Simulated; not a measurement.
# SiH2 (SMILES [H][Si][H]): levels of theory compared

Aim: a comparison of 6 runs (r2SCAN/3-21G, PBE/cc-pVDZ, SVWN5/cc-pVDZ, revPBE/cc-pVDZ, CCSD/3-21G, UCCSD(T)/3-21G) of SiH2. 

Program for the calculation: unnamed code.

61 further runs of the same task are left out: 61 set aside as unsound or not needed.

**What is known from experiment.**

Silylene is a bent molecule with a singlet ground state, in which silicon keeps a lone pair of largely s character and binds the two hydrogens mainly through its p orbitals, so that the H–Si–H angle lies close to a right angle. Reference works give this angle as 92.5° [1] and, for the effective r₀ structure, 92.1° [4]; the Si–H bond length is given as 0.1516 nm [1].

The compiled rotational constants of the ground vibrational level are A₀ = 8.096 cm⁻¹, B₀ = 7.021 cm⁻¹ and C₀ = 3.700 cm⁻¹ [4]. Zero-point motion lowers them slightly, by roughly 2% or less, from the constants of the static equilibrium geometry.

The lone pair also governs the lowest singlet excitation, Ã ¹B₁ ← X̃¹A₁, which promotes one of its electrons into the empty out-of-plane p orbital. Laser-induced fluorescence in silane or disilane plasmas uses excitation at 580 nm [5]. This wavelength pumps a single vibronic band, and is neither an absorption maximum nor a vertical excitation energy.

For the energy of forming the molecule from the elements, a reference work gives an enthalpy of 273 ± 2 kJ/mol for the singlet at 298 K [3]. Older compiled values are lower: kinetic work is quoted at 243, 248, 254 ± 5 and 256 ± 5 kJ/mol [1], and another compilation gives 245.2 ± 15 kJ/mol at 298 K [2]. Later work supports a value near 273 kJ/mol, which is therefore the one to set beside a calculation. The comparison requires the singlet state, since the triplet lies well above it. As compiled figures, these values suit a general check of structure and energetics better than a fine test of method.

Sources

[1] a printed reference work, on structures and heats of formation of silylenes
[2] a printed reference work, on heats of formation of free radicals
[3] a printed reference work, on enthalpies of formation of free radicals
[4] a printed reference work, on rotational constants and geometry of small molecules
[5] a printed reference work, on laser-induced fluorescence detection of plasma species

This is context; the session makes no direct comparison.

**1. The structure to begin with**

The species is SiH2 (3 atoms), meant as a singlet with charge 0. As SMILES, `[H][Si][H]`. The H3–Si1 distance was set to 2.228 Å, away from the relaxed value. At this shape a bond of the SMILES string is far longer than usual.

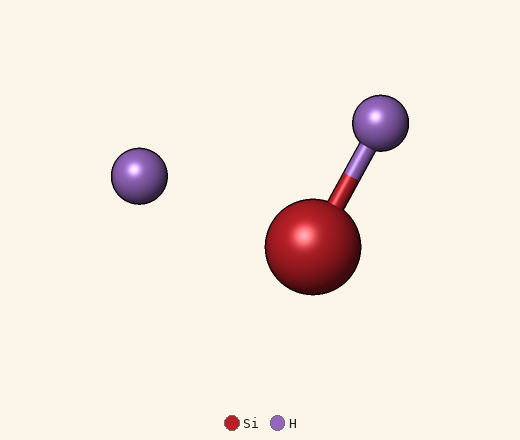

The structure, seen from a chosen angle (silicon red, hydrogen purple).

**2. A single-point energy at r2SCAN/3-21G (run 1)**

Input file in.yaml:

```yaml
crystal:
  periodic: [false, false, false]
  atoms:
    - {symbol: Si, position_ang: [0.565533, -0.026324, -1.142676]}
    - {symbol: H, position_ang: [1.670543, -0.038174, -0.149566]}
    - {symbol: H, position_ang: [-1.115450, 0.028170, 0.318290]}
basis:
  gaussian:
    orbitals: 3-21G.json
accuracy: high
hamiltonian:
  xc: r2scan
```

The basis set 3-21G is read from a file made from the Basis Set Exchange's data (not shown).

Run with:

```
dft run in.yaml --threads 1 --pin off --max-ram 2610MiB --events-out events.jsonl --progress --plain --runs-dir runs
```

What it wrote:

```text
Warning: RAYON_NUM_THREADS=1 ignored (pool sized by the plan → 1); use --threads N
Functional definition: r2SCAN
  name "r2SCAN"
  parameter k0 = 0.174
  parameter k1 = 0.065
  parameter a1 = 4.9479
  exchange = r2scan_x(k0 = k0, k1 = k1, a1 = a1)
  correlation = r2scan_c
325 factors; integrals over basis functions are off by at most 2.9e-9 eV
mean field evaluation 1: about -7862.6993 eV, gradient 7.2e0 eV
mean field evaluation 2: about -7862.0382 eV, gradient 1.2e1 eV
mean field evaluation 4: about -7862.9839 eV, gradient 3.2e-1 eV
mean field evaluation 8: about -7862.9766 eV, gradient 6.4e-3 eV
mean field evaluation 16: about -7862.9766 eV, gradient 1.5e-7 eV
mean field -7862.97661301 eV, -288.9590608113 hartree, gradient 1.6e-8 eV, S^2 0.000000; 0 other end points of the search recorded, 0 dependent functions left out
reference -7862.97661347 eV, -288.9590608280 hartree; 8, 8 occupied and 9, 9 virtual orbitals, 325 factors
Total energy: -7862.97661347 eV, -288.9590608280 hartree
```

Wall time 1.5 s (1 thread of Arm Neoverse V1, shared host); peak memory 0.1 GiB.

**3. The energy at PBE/cc-pVDZ (run 2)**

Input file job.yaml:

```yaml
crystal:
  periodic: [false, false, false]
  atoms:
    - {symbol: Si, position_ang: [0.565533, -0.026324, -1.142676]}
    - {symbol: H, position_ang: [1.670543, -0.038174, -0.149566]}
    - {symbol: H, position_ang: [-1.115450, 0.028170, 0.318290]}
basis:
  gaussian:
    orbitals: cc-pVDZ
accuracy: high
hamiltonian:
  xc: {name: PBE}
```

Run with:

```
dft run job.yaml --threads 1 --pin off --max-ram 2610MiB --events-out events.jsonl --progress --plain --runs-dir runs
```

What it wrote:

```text
Warning: RAYON_NUM_THREADS=1 ignored (pool sized by the plan → 1); use --threads N
Functional definition: PBE
  name "PBE"
  parameter kappa = 0.804
  parameter beta = 0.06672455060314922
  exchange = pbe_x(kappa = kappa, mu = beta*pi^2/3)
  correlation = pbe_c(beta = beta)
542 factors; integrals over basis functions are off by at most 2.9e-9 eV
mean field evaluation 1: about -7901.3424 eV, gradient 1.2e1 eV
mean field evaluation 2: about -7899.6533 eV, gradient 1.9e1 eV
mean field evaluation 4: about -7902.0814 eV, gradient 9.9e-1 eV
mean field evaluation 8: about -7902.0816 eV, gradient 1.4e-2 eV
mean field evaluation 16: about -7902.0816 eV, gradient 2.6e-7 eV
mean field -7902.08161302 eV, -290.3961430553 hartree, gradient 1.3e-8 eV, S^2 0.000000; 0 other end points of the search recorded, 0 dependent functions left out
reference -7902.08161541 eV, -290.3961431429 hartree; 8, 8 occupied and 20, 20 virtual orbitals, 542 factors
Total energy: -7902.08161541 eV, -290.3961431429 hartree
```

It took 0.85 s on 1 thread of Arm Neoverse V1, shared host.

Runs 3 to 5 aren't shown in full; the table further down has their settings and results.

**4. The energy at UCCSD(T)/3-21G (run 6)**

Input file run.yaml:

```yaml
crystal:
  periodic: [false, false, false]
  atoms:
    - symbol: Si
      position_ang: [0.565533, -0.026324, -1.142676]
    - symbol: H
      position_ang: [1.670543, -0.038174, -0.149566]
    - symbol: H
      position_ang: [-1.115450, 0.028170, 0.318290]
basis:
  gaussian: {orbitals: 3-21G.json}
magnetization: {spin_polarized: true}
correlation: {method: ccsd_t, frozen_orbitals: {H: 0, Si: 5}}
accuracy: high
scf: {omitted_lower_state_checks: [cluster_reference, increment]}
```

The basis set 3-21G is read from a file made from the Basis Set Exchange's data (not shown).

Run with:

```
dft run run.yaml --threads 1 --pin off --max-ram 2610MiB --events-out events.jsonl --progress --plain --runs-dir runs
```

What it wrote:

```text
Warning: RAYON_NUM_THREADS=1 ignored (pool sized by the plan → 1); use --threads N
[... 14 lines left out ...]
5 core orbitals not correlated: weight in the atoms' cores, before any rotation towards them, 1.000 or more for the frozen orbitals, at most 0.000 for the correlated occupied ones
[... 44 lines left out ...]
Total energy: -7850.65291180 eV, -288.5061731449 hartree
Checks for a lower state left out: cluster_reference, increment
```

It took 0.35 s on 1 thread of Arm Neoverse V1, shared host.

**5. Overview of the runs**

```csv
run,level,frozen core orbitals,energy (Eh),wall time
1,r2SCAN/3-21G,–,-288.959061,1.5 s
2,PBE/cc-pVDZ,–,-290.396143,0.85 s
3,SVWN5/cc-pVDZ,–,-289.364023,0.58 s
4,revPBE/cc-pVDZ,–,-290.495502,0.87 s
5,CCSD/3-21G,5,-288.505305,0.16 s
6,UCCSD(T)/3-21G,5,-288.506173,0.35 s
```

**6. Outcome**

| quantity | value |
| --- | --- |
| run 6: total energy | -288.50617 Eh |
| run 6: correlation energy (5 core orbitals frozen) | -77.5 mEh |
| run 6: (T) correction | -1.08 mEh |
| run 6: ⟨S²⟩ of the reference determinant | 0.466 |
| run 6: T1 diagnostic | 0.118 |

What this shows: Totals of different functionals can't be ranked against each other. In run 5 the log says that unrestricted orbitals would lower the reference, so the values rest on an unstable closed-shell determinant (other closed-shell runs at this shape may share the fault). Spin contamination of the reference: run 6 ⟨S²⟩ = 0.47. All runs together took 4.3 s, the longest 1.5 s.
